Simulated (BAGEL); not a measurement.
# CH2 (SMILES [CH2]): CASPT2(6,6)/cc-pVTZ (density fitting with qzvpp-jkfit)

What is the vertical ionisation energy of CH2 at CASPT2(6,6)/cc-pVTZ (density fitting with qzvpp-jkfit)? 

Program for the calculation: BAGEL 1.2.2.

18 further runs of the same task are left out: 2 that didn't finish, 16 set aside as unsound or not needed.

**Experimental background.**

Methylene has a triplet ground state, ³B₁, and a low-lying singlet, ¹A₁, which must be kept apart in any comparison. Compiled gas-phase enthalpies of formation are 392.9 kJ/mol at 0 K and 392 kJ/mol at 298 K [2], with a further standard value of 390.4 kJ/mol [3]. They fit the triplet, since the singlet lies roughly 40 kJ/mol higher. An old compiled value, 92.25 ± 1 kcal/mol at 0 K [1], is about 7 kJ/mol below the other 0 K value, a gap wider than its own uncertainty, and is doubtful. In a calculation that goes through atomisation, zero-point motion matters most: it makes the 0 K atomisation energy roughly 45 kJ/mol smaller than the static one. ZEKE photoelectron spectroscopy of the gas-phase radical gives an adiabatic ionisation energy of 10.3864 ± 0.0004 eV from the triplet ground state [5]. A compiled first ionisation energy of 10.396 eV [6] is higher by about 0.01 eV, far more than the ZEKE uncertainty. The compiled electron affinity is 0.652 ± 0.006 eV [4].

The compiled C–H length in the triplet is 1.078 Å [9] or, in an older value, 1.08 Å [8]; another compilation gives 1.085 Å for methylene without naming the state [7], which is somewhat too long for the triplet and should not be preferred. In the singlet the bond is longer, 1.111 Å [9]. The H–C–H angle separates the two states far more clearly. A spectroscopic value of 136° [10] fits the triplet, though it is an older figure and later work gives about 134°. For the singlet the compiled angles are 102.4° [8] and 103.2° [11]; the second is an old value, and later work supports the first. The triplet bends easily towards linearity, so vibrational averaging opens its angle beyond the equilibrium one. These compiled geometries serve to identify the state rather than as fine tests of a method.

Sources

[1] a printed reference work, on enthalpies of formation of small gas molecules
[2] a printed reference work, on gas-phase heats of formation of small molecules
[3] a printed reference work, on standard thermodynamic properties of chemical substances
[4] a printed reference work, on electron affinities of molecules and radicals
[5] a printed reference work, on photoelectron spectroscopy and thermochemistry of reactive organic molecules
[6] a printed reference work, on gas-phase proton affinities and ionisation energies
[7] a printed reference work, on fitting interatomic potentials for hydrocarbons
[8] a printed reference work, on diatomics-in-molecules potential energy surfaces of small hydrides
[9] a printed reference work, on equilibrium geometries of small main-group molecules
[10] a printed reference work, on molecular orbital theory and small molecule structures
[11] a printed reference work, on semiempirical molecular orbital calculations of molecular geometries

The runs below aren't set against these values.

**1. The system as given**

CH2: 3 atoms, total charge 0, spin state triplet. SMILES: `[CH2]`. The coordinates come from a GFN2-xTB relaxation.

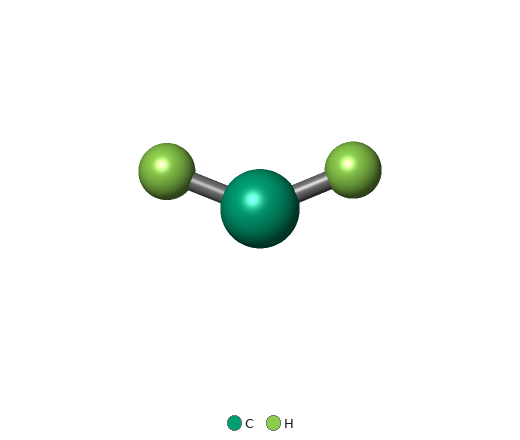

Viewed from a chosen angle; carbon teal, hydrogen green.

**2. The energy at CASPT2(6,6)/cc-pVTZ (density fitting with qzvpp-jkfit)**

input.json reads:

```json
{ "bagel": [

{
  "title": "molecule",
  "basis": "cc-pvtz.json",
  "df_basis": "qzvpp-jkfit",
  "angstrom": true,
  "geometry": [
    { "atom": "C", "xyz": [    0.161210,   -0.206190,    0.067950 ] },
    { "atom": "H", "xyz": [    0.548430,    0.731710,    0.380840 ] },
    { "atom": "H", "xyz": [   -0.709640,   -0.525520,   -0.448790 ] }
  ]
},
{
  "title": "hf"
},
{
  "title": "casscf",
  "nstate": 1,
  "nact": 6,
  "nclosed": 1,
  "nspin": 2,
  "maxiter": 200,
  "natocc": true
},
{
  "title": "print",
  "file": "orbitals.molden",
  "orbitals": true
},
{
  "title": "smith",
  "method": "caspt2",
  "ms": true,
  "xms": true,
  "sssr": true,
  "shift": 0.0,
  "ncore": 1
}

]}
```

The basis set cc-pVTZ is read from a file made from the Basis Set Exchange's data (not shown).

On the command line:

```bash
BAGEL_NUM_THREADS=1 BAGEL input.json > input.out
```

Standard output:

```text
* using 1 threads per process

  ===============================================================
  ===============================================================

  *** Geometry ***

  { "atom" : "C", "xyz" : [      0.304643,     -0.389643,      0.128407 ] },
  { "atom" : "H", "xyz" : [      1.036382,      1.382732,      0.719683 ] },
  { "atom" : "H", "xyz" : [     -1.341025,     -0.993089,     -0.848090 ] },

  Number of auxiliary basis functions:      111

  Since a DF basis is specified, we compute 2- and 3-index integrals:
    o Being stored without compression. Storage requirement is 0.003 GB

  Number of basis functions:       58
  Number of electrons      :        8

    * METHOD: MOLECULE                             0.02

  *** RHF ***

  === Nuclear Repulsion ===
     6.2501271128

      * DIIS with orbital gradients will be used.

  === RHF iteration (cc-pvtz.json) ===
      0        -38.84994019          0.01406411           0.00
      1        -38.87070845          0.00312959           0.00
      2        -38.87223487          0.00101847           0.00
      3        -38.87238986          0.00012771           0.00
      4        -38.87239642          0.00003385           0.00
      5        -38.87239699          0.00000858           0.00
      6        -38.87239702          0.00000181           0.00
      7        -38.87239702          0.00000022           0.00
      8        -38.87239702          0.00000004           0.00
      9        -38.87239702          0.00000001           0.00
    * SCF iteration converged.

    * Permanent dipole moment:
           (    0.387278,    -0.495267,     0.163245) a.u.

    * METHOD: HF                                   0.05

  ---------------------------
      CASSCF calculation
  ---------------------------

    * nstate   :      1
    * nclosed  :      1
    * nact     :      6
    * nvirt    :     51
  === CASSCF iteration (cc-pvtz.json) ===

    * Using the second-order algorithm

      0  0       -38.89304407     2.01e-02      0.00

      1  0       -38.93697707     3.30e-03      0.02

      2  0       -38.96473120     2.66e-03      0.02

      3  0       -38.96977098     3.50e-04      0.02

      4  0       -38.96993402     1.21e-04      0.02

      5  0       -38.96994532     4.79e-05      0.02

      6  0       -38.96994672     1.89e-05      0.02

      7  0       -38.96994691     7.30e-06      0.02

      8  0       -38.96994693     2.78e-06      0.02

      9  0       -38.96994694     1.05e-06      0.02

     10  0       -38.96994694     3.96e-07      0.02

     11  0       -38.96994694     1.49e-07      0.02

     12  0       -38.96994694     5.58e-08      0.02

     13  0       -38.96994694     2.09e-08      0.02

     14  0       -38.96994694     7.86e-09      0.02

    * Second-order optimization converged. *

     guess   0:   closed 11....               open ..11..

  === FCI iteration ===

      0  0       -38.93135040     1.71e-02      0.00
      1  0       -38.96873990     3.21e-03      0.00
      2  0       -38.96990420     5.79e-04      0.00
      3  0       -38.96994481     1.31e-04      0.00
      4  0       -38.96994686     2.65e-05      0.00
      5  0       -38.96994694     5.27e-06      0.00
      6  0       -38.96994694     8.63e-07      0.00
      7  0       -38.96994694     1.31e-07      0.00
      8  0       -38.96994694     1.71e-08      0.00
      9  0       -38.96994694     2.84e-09      0.00
     10  0       -38.96994694     4.20e-10      0.00
     11  0 *     -38.96994694     7.95e-11      0.00

     * ci vector, state   0, <S^2> = 2.0000
       22aa..    -0.9875282975
       2.aa.2     0.0564609720
       2.aa2.     0.0527663907
       a2baa.    -0.0521391206
       .2aa2.     0.0505125284

    * METHOD: CASSCF                               0.29

    * METHOD: PRINT                                0.01

  === SMITH program ===

    * freezing 1 orbital

    * Approximate memory requirement for SMITH calulation per MPI process:
      o Storage requirement for T-amplitude, lambda, and residual is 0.00 GB
      o Storage requirement for MO integrals is 0.00 GB
    * Calculating and saving rdm4f

    * Zeroth order energy : state  0       -3.0888892558

    * CASPT2 iteration is performed using redundant basis

      ---- iteration ----

        0    -0.09698399     0.00664820      0.03
        1    -0.09796968     0.00087885      0.03
        2    -0.09800625     0.00013741      0.03
        3    -0.09800674     0.00001653      0.03
        4    -0.09800676     0.00000290      0.03
        5    -0.09800676     0.00000035      0.03

      -------------------

    * CASPT2 energy : state  0      -39.0679536960
        reference weight              0.9674094153

    * METHOD: SMITH                                0.26

  ===============================================================
```

Wall time 0.77 s (1 thread of Arm Neoverse V1, shared host).

**3. The doublet cation, same level**

input.json reads:

```json
{ "bagel" : [

{
  "title" : "molecule",
  "basis" : "cc-pvtz.json",
  "df_basis" : "qzvpp-jkfit",
  "angstrom" : true,
  "geometry" : [
    { "atom" : "C", "xyz" : [       0.161210,      -0.206190,       0.067950 ] },
    { "atom" : "H", "xyz" : [       0.548430,       0.731710,       0.380840 ] },
    { "atom" : "H", "xyz" : [      -0.709640,      -0.525520,      -0.448790 ] }
  ]
},

{ "title" : "hf", "charge" : 2 },

{ "title" : "casscf", "nstate" : 1, "nact" : 6, "nclosed" : 1, "charge" : 1, "nspin" : 1, "maxiter" : 200, "natocc" : true },

{ "title" : "print", "file" : "orbitals.molden", "orbitals" : true },

{ "title" : "smith", "method" : "caspt2", "ms" : true, "xms" : true, "sssr" : true, "shift" : 0.0, "ncore" : 1 }

]}
```

The basis set cc-pVTZ is read from a file made from the Basis Set Exchange's data (not shown).

On the command line:

```bash
BAGEL_NUM_THREADS=1 BAGEL input.json > input.out
```

Standard output:

```text
* using 1 threads per process

  ===============================================================
  ===============================================================

  *** Geometry ***

  { "atom" : "C", "xyz" : [      0.304643,     -0.389643,      0.128407 ] },
  { "atom" : "H", "xyz" : [      1.036382,      1.382732,      0.719683 ] },
  { "atom" : "H", "xyz" : [     -1.341025,     -0.993089,     -0.848090 ] },

  Number of auxiliary basis functions:      111

  Since a DF basis is specified, we compute 2- and 3-index integrals:
    o Being stored without compression. Storage requirement is 0.003 GB

  Number of basis functions:       58
  Number of electrons      :        8

    * METHOD: MOLECULE                             0.02

  *** RHF ***

  === Nuclear Repulsion ===
     6.2501271128

      * DIIS with orbital gradients will be used.

  === RHF iteration (cc-pvtz.json) ===
      0        -37.65747906          0.03013954           0.00
      1        -37.76581301          0.00394655           0.00
      2        -37.76838931          0.00082682           0.00
      3        -37.76849131          0.00012644           0.00
      4        -37.76849336          0.00002231           0.00
      5        -37.76849343          0.00000278           0.00
      6        -37.76849343          0.00000012           0.00
      7        -37.76849343          0.00000001           0.00
      8        -37.76849343          0.00000000           0.00
    * SCF iteration converged.

    * Permanent dipole moment:
           (   -0.021920,     0.027968,    -0.009246) a.u.

    * METHOD: HF                                   0.04

  ---------------------------
      CASSCF calculation
  ---------------------------

    * nstate   :      1
    * nclosed  :      1
    * nact     :      6
    * nvirt    :     51
  === CASSCF iteration (cc-pvtz.json) ===

    * Using the second-order algorithm

      0  0       -38.58048933     2.01e-02      0.00

      1  0       -38.61294256     2.02e-03      0.02

      2  0       -38.62106198     5.47e-04      0.02

      3  0       -38.62123746     1.19e-04      0.02

      4  0       -38.62124140     3.12e-05      0.02

[... 75 lines of this table left out ...]

     43  0       -38.62255550     1.75e-08      0.02

     44  0       -38.62255550     8.95e-09      0.02

    * Second-order optimization converged. *

     guess   0:   closed 11....               open ..1...

  === FCI iteration ===

      0  0       -38.57775597     1.72e-02      0.00
      1  0       -38.62099635     3.49e-03      0.00
      2  0       -38.62253312     3.98e-04      0.00
      3  0       -38.62255459     7.16e-05      0.00
      4  0       -38.62255547     1.46e-05      0.00
      5  0       -38.62255550     3.12e-06      0.00
      6  0       -38.62255550     5.91e-07      0.00
      7  0       -38.62255550     1.09e-07      0.00
      8  0       -38.62255550     2.34e-08      0.00
      9  0       -38.62255550     6.84e-09      0.00
     10  0       -38.62255550     1.61e-09      0.00
     11  0       -38.62255550     2.83e-10      0.00
     12  0 *     -38.62255550     5.55e-11      0.00

     * ci vector, state   0, <S^2> = 0.7500
       22a...     0.9881075975
       2.a..2     0.0760071266
       .2a2..     0.0588250146
       2.a.2.     0.0553449080

    * METHOD: CASSCF                               0.83

    * METHOD: PRINT                                0.01

  === SMITH program ===

    * freezing 1 orbital

    * Approximate memory requirement for SMITH calulation per MPI process:
      o Storage requirement for T-amplitude, lambda, and residual is 0.00 GB
      o Storage requirement for MO integrals is 0.00 GB
    * Calculating and saving rdm4f

    * Zeroth order energy : state  0       -4.9781138983

    * CASPT2 iteration is performed using redundant basis

      ---- iteration ----

        0    -0.06238164     0.00688411      0.03
        1    -0.06332789     0.00097935      0.03
        2    -0.06336284     0.00012936      0.03
        3    -0.06336328     0.00002047      0.03
        4    -0.06336330     0.00000321      0.03
        5    -0.06336330     0.00000068      0.03

      -------------------

    * CASPT2 energy : state  0      -38.6859188021
        reference weight              0.9817616088

    * METHOD: SMITH                                0.26

  ===============================================================
```

It took 1.3 s on 1 thread of Arm Neoverse V1, shared host.

**4. Outcome**

At CASPT2(6,6)/cc-pVTZ (density fitting with qzvpp-jkfit), 1 core orbital frozen:

| quantity | value |
| --- | --- |
| triplet CH2: total energy | -39.06795 Eh |
| doublet cation: total energy | -38.68592 Eh |
| vertical ionisation energy (to the doublet cation) | 10.396 eV |

What this shows: The vertical ionisation energy comes to 10.40 eV (240 kcal/mol).
